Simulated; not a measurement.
# BLYP/6-311+G(d,p) run of AlCl3 (aluminium trichloride (monomer))

Aim: the energy change on altering one bond length of AlCl3 (aluminium trichloride (monomer)) at BLYP/6-311+G**, from 2 runs. 

The results are computed with an electronic-structure code.

36 further runs of the same task are left out: 36 set aside as unsound or not needed.

**Experimental background.**

The AlCl₃ monomer is a planar molecule of D₃h symmetry, in which three equivalent polar Al–Cl bonds surround an aluminium atom that is short of an electron pair and therefore readily forms the chlorine-bridged dimer Al₂Cl₆.

For the length of these bonds, one reference work gives 2.063 Å from gas electron diffraction [5] and another gives 206.8 pm (2.068 Å) [4], a difference of 0.005 Å. The electron-diffraction distance is averaged over thermal vibration and so exceeds the equilibrium distance of a static calculation, by roughly 0.01 Å.

The valence orbitals appear in the gas-phase photoelectron spectrum, for which a reference work lists six bands. The first four, at 12.01, 12.47, 12.73 and 13.33 eV, are assigned to chlorine π orbitals, and the last two, at 14.04 and 15.97 eV, to σ-bonding orbitals [3]. This count matches the symmetry: in D₃h the six chlorine π orbitals form four levels, two of them doubly degenerate, and the three σ-bonding orbitals form two levels, one of them doubly degenerate. The π bands span 1.32 eV, and the two σ bands lie 1.93 eV apart.

The enthalpy of formation of the gaseous monomer from the elements is given in compilations as −584.50 kJ/mol [1] and −583.2 kJ/mol [2], which differ by 1.3 kJ/mol. Both refer to one mole of AlCl₃ units as separate molecules, so the energy released on dimerisation is not included.

Sources

[1] a printed reference work, on thermochemical data of aluminium and boron compounds
[2] a printed reference work, on standard thermodynamic data of inorganic compounds
[3] a printed reference work, on photoelectron spectra of gaseous metal halides and oxides
[4] a printed reference work, on bond lengths and angles of period 3 molecules
[5] a printed reference work, on gas-phase structures of small inorganic molecules

The runs below aren't set against these values.

### Step 1. The molecule

The species is AlCl3 (4 atoms), meant as a singlet with charge 0. As SMILES, `Cl[Al](Cl)Cl`. The coordinates come from a PBE0-D4/def2-TZVP relaxation.

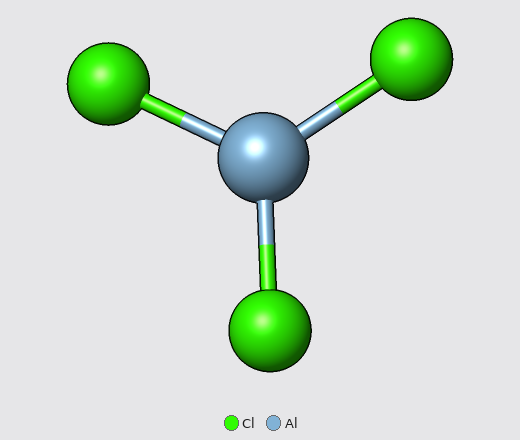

Viewed from a chosen angle; chlorine green, aluminium light blue.

### Step 2. The energy at BLYP/6-311+G(d,p)

File run.yaml:

```yaml
basis:
  gaussian:
    orbitals: 6-311+G_st__st_-spherical.json
crystal:
  periodic: [false, false, false]
  atoms:
    - {symbol: Cl, position_ang: [-1.135050, -0.108440, 1.726210]}
    - {symbol: Al, position_ang: [0.000010, 0.000000, -0.000020]}
    - {symbol: Cl, position_ang: [1.741960, -1.104030, -0.163630]}
    - {symbol: Cl, position_ang: [-0.606920, 1.212480, -1.562570]}
hamiltonian:
  xc: {name: BLYP}
accuracy: high
output:
  orbitals: {seedname: orbitals}
```

The basis set 6-311+G** is read from a file made from the Basis Set Exchange's data (not shown).

Run with:

```console
$ dft run run.yaml --threads 1 --pin off --max-ram 3480MiB --events-out events.jsonl --progress --plain --runs-dir runs
```

The program printed:

```text
Warning: RAYON_NUM_THREADS=1 ignored (pool sized by the plan → 1); use --threads N
Functional definition: BLYP
  name "BLYP"
  parameter beta = 0.0042
  parameter a = 0.04918
  parameter b = 0.132
  parameter c = 0.2533
  parameter d = 0.349
  exchange = b88_x(beta = beta)
  correlation = lyp_c(a = a, b = b, c = c, d = d)
1868 factors; integrals over basis functions are off by at most 2.4e-8 eV
mean field evaluation 1: about -44169.7227 eV, gradient 2.6e1 eV
mean field evaluation 2: about -44168.2417 eV, gradient 3.8e1 eV
mean field evaluation 4: about -44171.5223 eV, gradient 1.6e0 eV
mean field evaluation 8: about -44171.5164 eV, gradient 6.4e-2 eV
mean field evaluation 16: about -44171.5164 eV, gradient 1.0e-5 eV
mean field -44171.51643594 eV, -1623.2732884914 hartree, gradient 3.2e-8 eV, S^2 0.000000; 0 other end points of the search recorded, 0 dependent functions left out
reference -44171.51648687 eV, -1623.2732903631 hartree; 32, 32 occupied and 88, 88 virtual orbitals, 1868 factors
Total energy: -44171.51648687 eV, -1623.2732903631 hartree
```

It took 11 s on 1 thread of Arm Neoverse V2, shared host; peak memory 0.28 GiB.

### Step 3. The distorted shape at the same level

File run.yaml:

```yaml
crystal:
  periodic: [false, false, false]
  atoms:
    - {symbol: Cl, position_ang: [-1.305289, -0.124704, 1.985115]}
    - {symbol: Al, position_ang: [0.000010, 0.000000, -0.000020]}
    - {symbol: Cl, position_ang: [1.741960, -1.104030, -0.163630]}
    - {symbol: Cl, position_ang: [-0.606920, 1.212480, -1.562570]}
basis:
  gaussian: {orbitals: 6-311+G_st__st_-spherical.json}
hamiltonian: {xc: {name: BLYP}}
accuracy: high
output: {orbitals: {seedname: orbitals}}
```

The basis set 6-311+G** is read from a file made from the Basis Set Exchange's data (not shown).

Run with:

```console
$ dft run run.yaml --threads 1 --pin off --max-ram 3480MiB --events-out events.jsonl --progress --plain --runs-dir runs
```

The program printed:

```text
Warning: RAYON_NUM_THREADS=1 ignored (pool sized by the plan → 1); use --threads N
Functional definition: BLYP
  name "BLYP"
  parameter beta = 0.0042
  parameter a = 0.04918
  parameter b = 0.132
  parameter c = 0.2533
  parameter d = 0.349
  exchange = b88_x(beta = beta)
  correlation = lyp_c(a = a, b = b, c = c, d = d)
1866 factors; integrals over basis functions are off by at most 1.6e-8 eV
mean field evaluation 1: about -44169.1062 eV, gradient 2.7e1 eV
mean field evaluation 2: about -44165.2099 eV, gradient 4.9e1 eV
mean field evaluation 4: about -44171.1200 eV, gradient 2.3e0 eV
mean field evaluation 8: about -44171.1197 eV, gradient 9.0e-2 eV
mean field evaluation 16: about -44171.1197 eV, gradient 1.2e-5 eV
mean field -44171.11972580 eV, -1623.2587096630 hartree, gradient 1.4e-8 eV, S^2 0.000000; 0 other end points of the search recorded, 0 dependent functions left out
reference -44171.11977755 eV, -1623.2587115646 hartree; 32, 32 occupied and 88, 88 virtual orbitals, 1866 factors
Total energy: -44171.11977755 eV, -1623.2587115646 hartree
```

Wall time 12 s (1 thread of Arm Neoverse V2, shared host); peak memory 0.27 GiB.

### Step 4. What came out

Level: BLYP/6-311+G**.

| quantity | value |
| --- | --- |
| first shape: total energy | -1623.27329 Eh |
| first shape: HOMO energy | -7.89 eV |
| first shape: LUMO energy | -2.37 eV |
| first shape: HOMO–LUMO gap | 5.51 eV |
| distorted shape: total energy | -1623.25871 Eh |
| distorted shape: HOMO energy | -7.57 eV |
| distorted shape: LUMO energy | -3.21 eV |
| distorted shape: HOMO–LUMO gap | 4.36 eV |
| energy change with the Cl1–Al2 bond stretched from 2.069 to 2.379 Å | 0.397 eV |

With the Cl1–Al2 bond stretched from 2.069 to 2.379 Å the energy rises by 0.40 eV (9.1 kcal/mol). The first shape isn't relaxed at this level, so the change isn't measured from a minimum.
